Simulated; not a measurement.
**HS (SMILES [SH]): levels of theory compared**

We compute a comparison of 6 runs (UBLYP/3-21G, UPBE0/3-21G, USVWN5/3-21G, U-revPBE/cc-pVDZ, UBCCD(T)/3-21G, UCCSDT(Q)/3-21G) of HS. 

Program for the calculation: unnamed code.

55 further runs of the same task are left out: 2 that didn't finish, 53 set aside as unsound or not needed.

**What is known from experiment.**

HS is a diatomic radical with a single S–H σ bond and an unpaired electron in a π orbital that is essentially a sulfur 3p lone-pair orbital. All values here are taken from reference works.

The ground-state bond length is 1.341 Å [9], in line with the usual equilibrium distance. The harmonic frequency of the same state is 2697.0 cm⁻¹ [9]; this is an older value, and later measurements run from about the same figure to some 15 cm⁻¹ above it. The bond dissociation energy D₀ is given as 3.53 eV [8], which is low against the usual value of about 3.6 eV. As a D₀, it is smaller than the well depth of a calculated potential curve by the zero-point energy, about 0.17 eV.

The bond is only weakly polar, with a dipole moment of 0.758 D [7].

Removing an electron from the π shell takes 10.4219 ± 0.0004 eV [4]. Adding one fills that shell and gives closed-shell HS⁻; the electron affinity is listed as 2.319 ± 0.01 eV [5] and as 2.314 eV [6], a difference that lies within the uncertainty of the first.

For the gas-phase enthalpy of formation, the values are 143.0 ± 0.8 kJ/mol at 298 K [3], 138.5 ± 8 kJ/mol at 298 K [2] and 145 ± 20 kJ/mol [1]. They span 6.5 kJ/mol and agree within their uncertainties, the first being much the most tightly bounded.

Sources

[1] a printed reference work, on thermochemical and electrochemical data tables
[2] a printed reference work, on heats of formation of free radicals
[3] a printed reference work, on enthalpies of formation of free radicals
[4] a printed reference work, on ionisation energies of gas-phase atoms and small molecules
[5] a printed reference work, on electron affinities from negative-ion charge transfer reactions
[6] a printed reference work, on electron affinities and ionization of atoms and molecules
[7] a printed reference work, on electric dipole moments of small molecules
[8] a printed reference work, on spectroscopic constants of diatomic molecules
[9] a printed reference work, on ab initio calculations of small molecule properties

The runs below aren't set against these values.

### 1 The system as given

The species is HS (2 atoms), meant as a doublet with charge 0. SMILES: `[SH]`. The H2–S1 distance was set to 1.663 Å, away from the relaxed value.

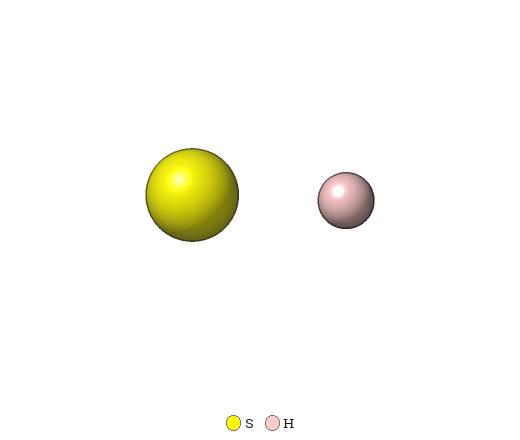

The structure, seen from a chosen angle (sulfur yellow, hydrogen pink).

### 2 The energy at UBLYP/3-21G (run 1)

Input file job.yaml:

```yaml
crystal:
  periodic: [false, false, false]
  atoms:
    - symbol: S
      position_ang: [0.852035, -0.278512, 0.438145]
    - symbol: H
      position_ang: [-0.568010, 0.185670, -0.292090]
basis:
  gaussian:
    orbitals: 3-21G.json
magnetization:
  spin_polarized: true
  initial_magnetization: 1
hamiltonian:
  xc: {name: BLYP}
accuracy: high
```

The basis set 3-21G is read from a file made from the Basis Set Exchange's data (not shown).

Run with:

```bash
$ dft run job.yaml --threads 1 --pin off --max-ram 2610MiB --events-out events.jsonl --progress --plain --runs-dir runs
```

Output:

```text
Warning: RAYON_NUM_THREADS=1 ignored (pool sized by the plan → 1); use --threads N
Functional definition: BLYP
  name "BLYP"
  parameter beta = 0.0042
  parameter a = 0.04918
  parameter b = 0.132
  parameter c = 0.2533
  parameter d = 0.349
  exchange = b88_x(beta = beta)
  correlation = lyp_c(a = a, b = b, c = c, d = d)
269 factors; integrals over basis functions are off by at most 3.6e-9 eV
mean field evaluation 1: about -10795.5182 eV, gradient 6.1e0 eV
mean field evaluation 2: about -10795.0155 eV, gradient 1.0e1 eV
mean field evaluation 4: about -10795.8059 eV, gradient 1.6e-1 eV
mean field evaluation 8: about -10795.8021 eV, gradient 8.4e-4 eV
mean field evaluation 16: about -10795.7902 eV, gradient 9.9e-1 eV
mean field -10795.80209654 eV, -396.7384093905 hartree, gradient 3.3e-8 eV, S^2 0.752178; 1 other end points of the search recorded, 0 dependent functions left out
reference -10795.80212783 eV, -396.7384105401 hartree; 9, 8 occupied and 6, 7 virtual orbitals, 269 factors
Total energy: -10795.80212783 eV, -396.7384105401 hartree
```

Run time: 0.68 s. Hardware: 1 thread of Arm Neoverse V2, shared host.

### 3 A single-point energy at UPBE0/3-21G (run 2)

Input file input.yaml:

```yaml
crystal:
  periodic: [false, false, false]
  atoms:
    - {symbol: S, position_ang: [0.852035, -0.278512, 0.438145]}
    - {symbol: H, position_ang: [-0.568010, 0.185670, -0.292090]}
basis:
  gaussian:
    orbitals: 3-21G.json
magnetization:
  spin_polarized: true
  initial_magnetization: 1
hamiltonian:
  xc: {name: PBE0}
accuracy: high
```

The basis set 3-21G is read from a file made from the Basis Set Exchange's data (not shown).

Run with:

```bash
$ dft run input.yaml --threads 1 --pin off --max-ram 2610MiB --events-out events.jsonl --progress --plain --runs-dir runs
```

Output:

```text
Warning: RAYON_NUM_THREADS=1 ignored (pool sized by the plan → 1); use --threads N
Functional definition: PBE0
  name "PBE0"
  parameter a = 0.25
  parameter kappa = 0.804
  parameter beta = 0.06672455060314922
  exchange = (1 - a)*pbe_x(kappa = kappa, mu = beta*pi^2/3) + a*exact_x
  correlation = pbe_c(beta = beta)
269 factors; integrals over basis functions are off by at most 3.6e-9 eV
mean field evaluation 1: about -10791.7863 eV, gradient 5.3e0 eV
mean field evaluation 2: about -10791.7713 eV, gradient 5.9e0 eV
mean field evaluation 4: about -10792.0544 eV, gradient 1.9e-1 eV
mean field evaluation 8: about -10792.0517 eV, gradient 6.3e-3 eV
mean field evaluation 16: about -10792.0517 eV, gradient 1.1e-7 eV
mean field -10792.05166296 eV, -396.6005834985 hartree, gradient 5.7e-9 eV, S^2 0.753540; 0 other end points of the search recorded, 0 dependent functions left out
reference -10792.05166416 eV, -396.6005835426 hartree; 9, 8 occupied and 6, 7 virtual orbitals, 269 factors
Total energy: -10792.05166416 eV, -396.6005835426 hartree
```

It took 0.6 s on 1 thread of Arm Neoverse V2, shared host.

Runs 3 to 4 aren't shown in full; the table further down has their settings and results.

### 4 The energy at UBCCD(T)/3-21G (run 5)

Input file in.yaml:

```yaml
crystal:
  periodic: [false, false, false]
  atoms:
    - {symbol: S, position_ang: [0.852035, -0.278512, 0.438145]}
    - {symbol: H, position_ang: [-0.568010, 0.185670, -0.292090]}
basis:
  gaussian:
    orbitals: 3-21G.json
correlation:
  method: bccd_t
  frozen_orbitals: {H: 0, S: 5}
scf:
  omitted_lower_state_checks: [cluster_reference, increment]
accuracy: high
magnetization:
  spin_polarized: true
  initial_magnetization: 1
```

The basis set 3-21G is read from a file made from the Basis Set Exchange's data (not shown).

Run with:

```bash
$ dft run in.yaml --threads 1 --pin off --max-ram 2610MiB --events-out events.jsonl --progress --plain --runs-dir runs
```

Output (excerpt; [...] marks lines left out):

```text
Warning: RAYON_NUM_THREADS=1 ignored (pool sized by the plan → 1); use --threads N
Functional definition: HF
  name "HF"
[...]
269 factors; integrals over basis functions are off by at most 3.6e-9 eV
[...]
mean field -10778.27268218 eV, -396.0942152944 hartree, gradient 2.6e-8 eV, S^2 0.799443; 2 other end points of the search recorded, 0 dependent functions left out
5 core orbitals not correlated: weight in the atoms' cores, before any rotation towards them, 1.000 or more for the frozen orbitals, at most 0.000 for the correlated occupied ones
reference -10778.27268218 eV, -396.0942152944 hartree; 4, 3 occupied and 6, 7 virtual orbitals, 269 factors
second order -1.21195724 eV of doubles, -0.00000000 eV of singles
cycle   1  -1.47725169 eV  change   -2.7e-1 eV  update   5.1e-2
[...]
cycle  20  -1.66640942 eV  change   5.2e-10 eV  update  5.1e-10
perturbative correction -0.01369134 eV, -0.0005031474 hartree
Total energy: -10779.95278294 eV, -396.1559578585 hartree
Checks for a lower state left out: cluster_reference, increment
```

Wall time 0.34 s (1 thread of Arm Neoverse V2, shared host).

### 5 A single-point energy at UCCSDT(Q)/3-21G (run 6)

Input file run.yaml:

```yaml
crystal:
  periodic: [false, false, false]
  atoms:
    - symbol: S
      position_ang: [0.852035, -0.278512, 0.438145]
    - symbol: H
      position_ang: [-0.568010, 0.185670, -0.292090]
basis:
  gaussian: {orbitals: 3-21G.json}
scf: {omitted_lower_state_checks: [cluster_reference, increment]}
correlation: {method: ccsdt_q, frozen_orbitals: {H: 0, S: 5}}
magnetization: {spin_polarized: true, initial_magnetization: 1}
accuracy: high
```

The basis set 3-21G is read from a file made from the Basis Set Exchange's data (not shown).

Run with:

```bash
$ dft run run.yaml --threads 1 --pin off --max-ram 2610MiB --events-out events.jsonl --progress --plain --runs-dir runs
```

Output (excerpt; [...] marks lines left out):

```text
Warning: RAYON_NUM_THREADS=1 ignored (pool sized by the plan → 1); use --threads N
[... 2 set-up lines as earlier in the session ...]
[...]
269 factors; integrals over basis functions are off by at most 3.6e-9 eV
[...]
mean field -10778.27268218 eV, -396.0942152944 hartree, gradient 2.6e-8 eV, S^2 0.799443; 2 other end points of the search recorded, 0 dependent functions left out
5 core orbitals not correlated: weight in the atoms' cores, before any rotation towards them, 1.000 or more for the frozen orbitals, at most 0.000 for the correlated occupied ones
reference -10778.27268218 eV, -396.0942152944 hartree; 4, 3 occupied and 6, 7 virtual orbitals, 269 factors
second order -1.21195724 eV of doubles, -0.00000000 eV of singles
cycle   1  -1.46761582 eV  change   -2.6e-1 eV  update   5.1e-2
[...]
cycle  22  -1.68360996 eV  change  -6.2e-10 eV  update  4.7e-10
perturbative correction -0.00192090 eV, -0.0000705917 hartree
Total energy: -10779.95821303 eV, -396.1561574109 hartree
Checks for a lower state left out: cluster_reference, increment
```

Run time: 1.6 s. Hardware: 1 thread of Arm Neoverse V2, shared host.

### 6 All runs side by side

```csv
run,level,frozen core orbitals,energy (Eh),⟨S²⟩,wall time
1,UBLYP/3-21G,–,-396.738411,0.752,0.68 s
2,UPBE0/3-21G,–,-396.600584,0.754,0.6 s
3,USVWN5/3-21G,–,-395.354560,0.752,0.48 s
4,U-revPBE/cc-pVDZ,–,-398.647303,0.754,1.2 s
5,UBCCD(T)/3-21G,5,-396.155958,0.799,0.34 s
6,UCCSDT(Q)/3-21G,5,-396.156157,0.799,1.6 s
```

### 7 Results

```
                                          quantity          value
                               run 6: total energy  -396.15616 Eh
run 6: correlation energy (5 core orbitals frozen)      -61.9 mEh
          run 6: ⟨S²⟩ of the reference determinant          0.799
                              run 6: T1 diagnostic          0.025
```

Totals of different functionals can't be ranked against each other. All runs together took 5 s, the longest 1.6 s.
